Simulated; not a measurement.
**wB97X/cc-pVDZ run of SiH2 (SMILES [H][Si][H])**

What is the energy change on altering one bond length of SiH2 at wB97X/cc-pVDZ? 

The results are computed with an electronic-structure code.

61 further runs of the same task are left out: 61 set aside as unsound or not needed.

**Experimental background.**

Silylene is a bent molecule with a singlet ground state, in which silicon keeps a lone pair of largely s character and binds the two hydrogens mainly through its p orbitals, so that the H–Si–H angle lies close to a right angle. Reference works give this angle as 92.5° [1] and, for the effective r₀ structure, 92.1° [4]; the Si–H bond length is given as 0.1516 nm [1].

The compiled rotational constants of the ground vibrational level are A₀ = 8.096 cm⁻¹, B₀ = 7.021 cm⁻¹ and C₀ = 3.700 cm⁻¹ [4]. Zero-point motion lowers them slightly, by roughly 2% or less, from the constants of the static equilibrium geometry.

The lone pair also governs the lowest singlet excitation, Ã ¹B₁ ← X̃¹A₁, which promotes one of its electrons into the empty out-of-plane p orbital. Laser-induced fluorescence in silane or disilane plasmas uses excitation at 580 nm [5]. This wavelength pumps a single vibronic band, and is neither an absorption maximum nor a vertical excitation energy.

For the energy of forming the molecule from the elements, a reference work gives an enthalpy of 273 ± 2 kJ/mol for the singlet at 298 K [3]. Older compiled values are lower: kinetic work is quoted at 243, 248, 254 ± 5 and 256 ± 5 kJ/mol [1], and another compilation gives 245.2 ± 15 kJ/mol at 298 K [2]. Later work supports a value near 273 kJ/mol, which is therefore the one to set beside a calculation. The comparison requires the singlet state, since the triplet lies well above it. As compiled figures, these values suit a general check of structure and energetics better than a fine test of method.

Sources

[1] a printed reference work, on structures and heats of formation of silylenes
[2] a printed reference work, on heats of formation of free radicals
[3] a printed reference work, on enthalpies of formation of free radicals
[4] a printed reference work, on rotational constants and geometry of small molecules
[5] a printed reference work, on laser-induced fluorescence detection of plasma species

This is context; the session makes no direct comparison.

## 1. The molecule

SiH2: 3 atoms, total charge 0, spin state singlet. SMILES: `[H][Si][H]`. The coordinates come from a GFN2-xTB relaxation.

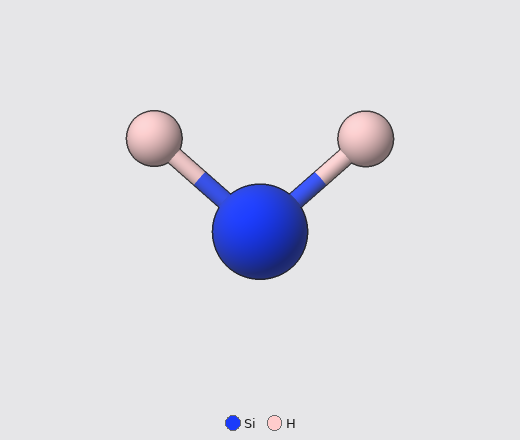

The structure, seen from a chosen angle (silicon blue, hydrogen pink).

## 2. The energy at wB97X/cc-pVDZ

run.yaml reads:

```yaml
crystal:
  periodic: [false, false, false]
  atoms:
    - {symbol: Si, position_ang: [0.005220, -0.008160, -0.655700]}
    - {symbol: H, position_ang: [1.110230, -0.020010, 0.337410]}
    - {symbol: H, position_ang: [-1.115450, 0.028170, 0.318290]}
basis:
  gaussian: {orbitals: cc-pVDZ}
hamiltonian: {xc: {name: wB97X}}
accuracy: high
```

Run with:

```console
$ dft run run.yaml --threads 1 --pin off --max-ram 2610MiB --events-out events.jsonl --progress --plain --runs-dir runs
```

The program printed:

```text
Warning: RAYON_NUM_THREADS=1 ignored (pool sized by the plan → 1); use --threads N
Functional definition: wB97X
  name "wB97X"
  parameter omega = 0.3/bohr
  parameter cx = 0.157706
  parameter cx1 = 0.726479
  parameter cx2 = 1.04760
  parameter cx3 = -5.70635
  parameter cx4 = 13.2794
  parameter css1 = -4.33879
  parameter css2 = 18.2308
  parameter css3 = -31.7430
  parameter css4 = 17.2901
  parameter cos1 = 2.37031
  parameter cos2 = -11.3995
  parameter cos3 = 6.58405
  parameter cos4 = -3.78132
  exchange = spin_sum(e_x_unif_sr(omega)*poly(b97_u_x, 1 - cx, cx1, cx2, cx3, cx4)) + cx*exact_x_sr(omega)
      + exact_x_lr(omega)
  correlation = spin_sum(e_c_pw_same_spin*poly(b97_u_same, 1, css1, css2, css3, css4))
      + integral(e_c_pw_opposite_spin*poly(b97_u_opposite, 1, cos1, cos2, cos3, cos4))
555 factors; integrals over basis functions are off by at most 2.7e-9 eV
171 factors; integrals over basis functions are off by at most 9.4e-10 eV
mean field evaluation 1: about -7907.3399 eV, gradient 5.2e0 eV
mean field evaluation 2: about -7907.4648 eV, gradient 1.1e0 eV
mean field evaluation 4: about -7907.4697 eV, gradient 3.1e-1 eV
mean field evaluation 8: about -7907.4704 eV, gradient 2.0e-3 eV
mean field evaluation 16: about -7907.4704 eV, gradient 9.2e-8 eV
mean field -7907.47037292 eV, -290.5941763290 hartree, gradient 9.1e-8 eV, S^2 0.000000; 0 other end points of the search recorded, 0 dependent functions left out
reference -7907.47037089 eV, -290.5941762543 hartree; 8, 8 occupied and 20, 20 virtual orbitals, 555 factors
Total energy: -7907.47037089 eV, -290.5941762543 hartree
```

Run time: 3.3 s. Hardware: 1 thread of Arm Neoverse V1, shared host; peak memory 0.17 GiB.

## 3. The distorted shape at the same level

in.yaml reads:

```yaml
basis:
  gaussian: {orbitals: cc-pVDZ}
crystal:
  periodic: [false, false, false]
  atoms:
    - {symbol: Si, position_ang: [0.285369, -0.017242, -0.899181]}
    - {symbol: H, position_ang: [1.390379, -0.029092, 0.093929]}
    - {symbol: H, position_ang: [-1.115450, 0.028170, 0.318290]}
hamiltonian: {xc: {name: wB97X}}
accuracy: high
```

Run with:

```console
$ dft run in.yaml --threads 1 --pin off --max-ram 2610MiB --events-out events.jsonl --progress --plain --runs-dir runs
```

The program printed (excerpt; [...] marks lines left out):

```text
Warning: RAYON_NUM_THREADS=1 ignored (pool sized by the plan → 1); use --threads N
[... 2 set-up lines as earlier in the session ...]
[...]
      + exact_x_lr(omega)
[...]
      + integral(e_c_pw_opposite_spin*poly(b97_u_opposite, 1, cos1, cos2, cos3, cos4))
548 factors; integrals over basis functions are off by at most 3.9e-9 eV
172 factors; integrals over basis functions are off by at most 1.9e-9 eV
[...]
mean field -7906.95307616 eV, -290.5751660237 hartree, gradient 8.1e-8 eV, S^2 0.000000; 0 other end points of the search recorded, 0 dependent functions left out
reference -7906.95307410 eV, -290.5751659479 hartree; 8, 8 occupied and 20, 20 virtual orbitals, 548 factors
Total energy: -7906.95307410 eV, -290.5751659479 hartree
```

Wall time 3.6 s (1 thread of Arm Neoverse V1, shared host); peak memory 0.17 GiB.

## 4. Results

Level: wB97X/cc-pVDZ.

| quantity | value |
| --- | --- |
| first shape: total energy | -290.59418 Eh |
| distorted shape: total energy | -290.57517 Eh |
| energy change with the Si1–H3 bond stretched from 1.485 to 1.856 Å | 0.517 eV |

In words: With the Si1–H3 bond stretched from 1.485 to 1.856 Å the energy rises by 0.52 eV (49.9 kJ/mol). The first shape isn't relaxed at this level, so the change isn't measured from a minimum.
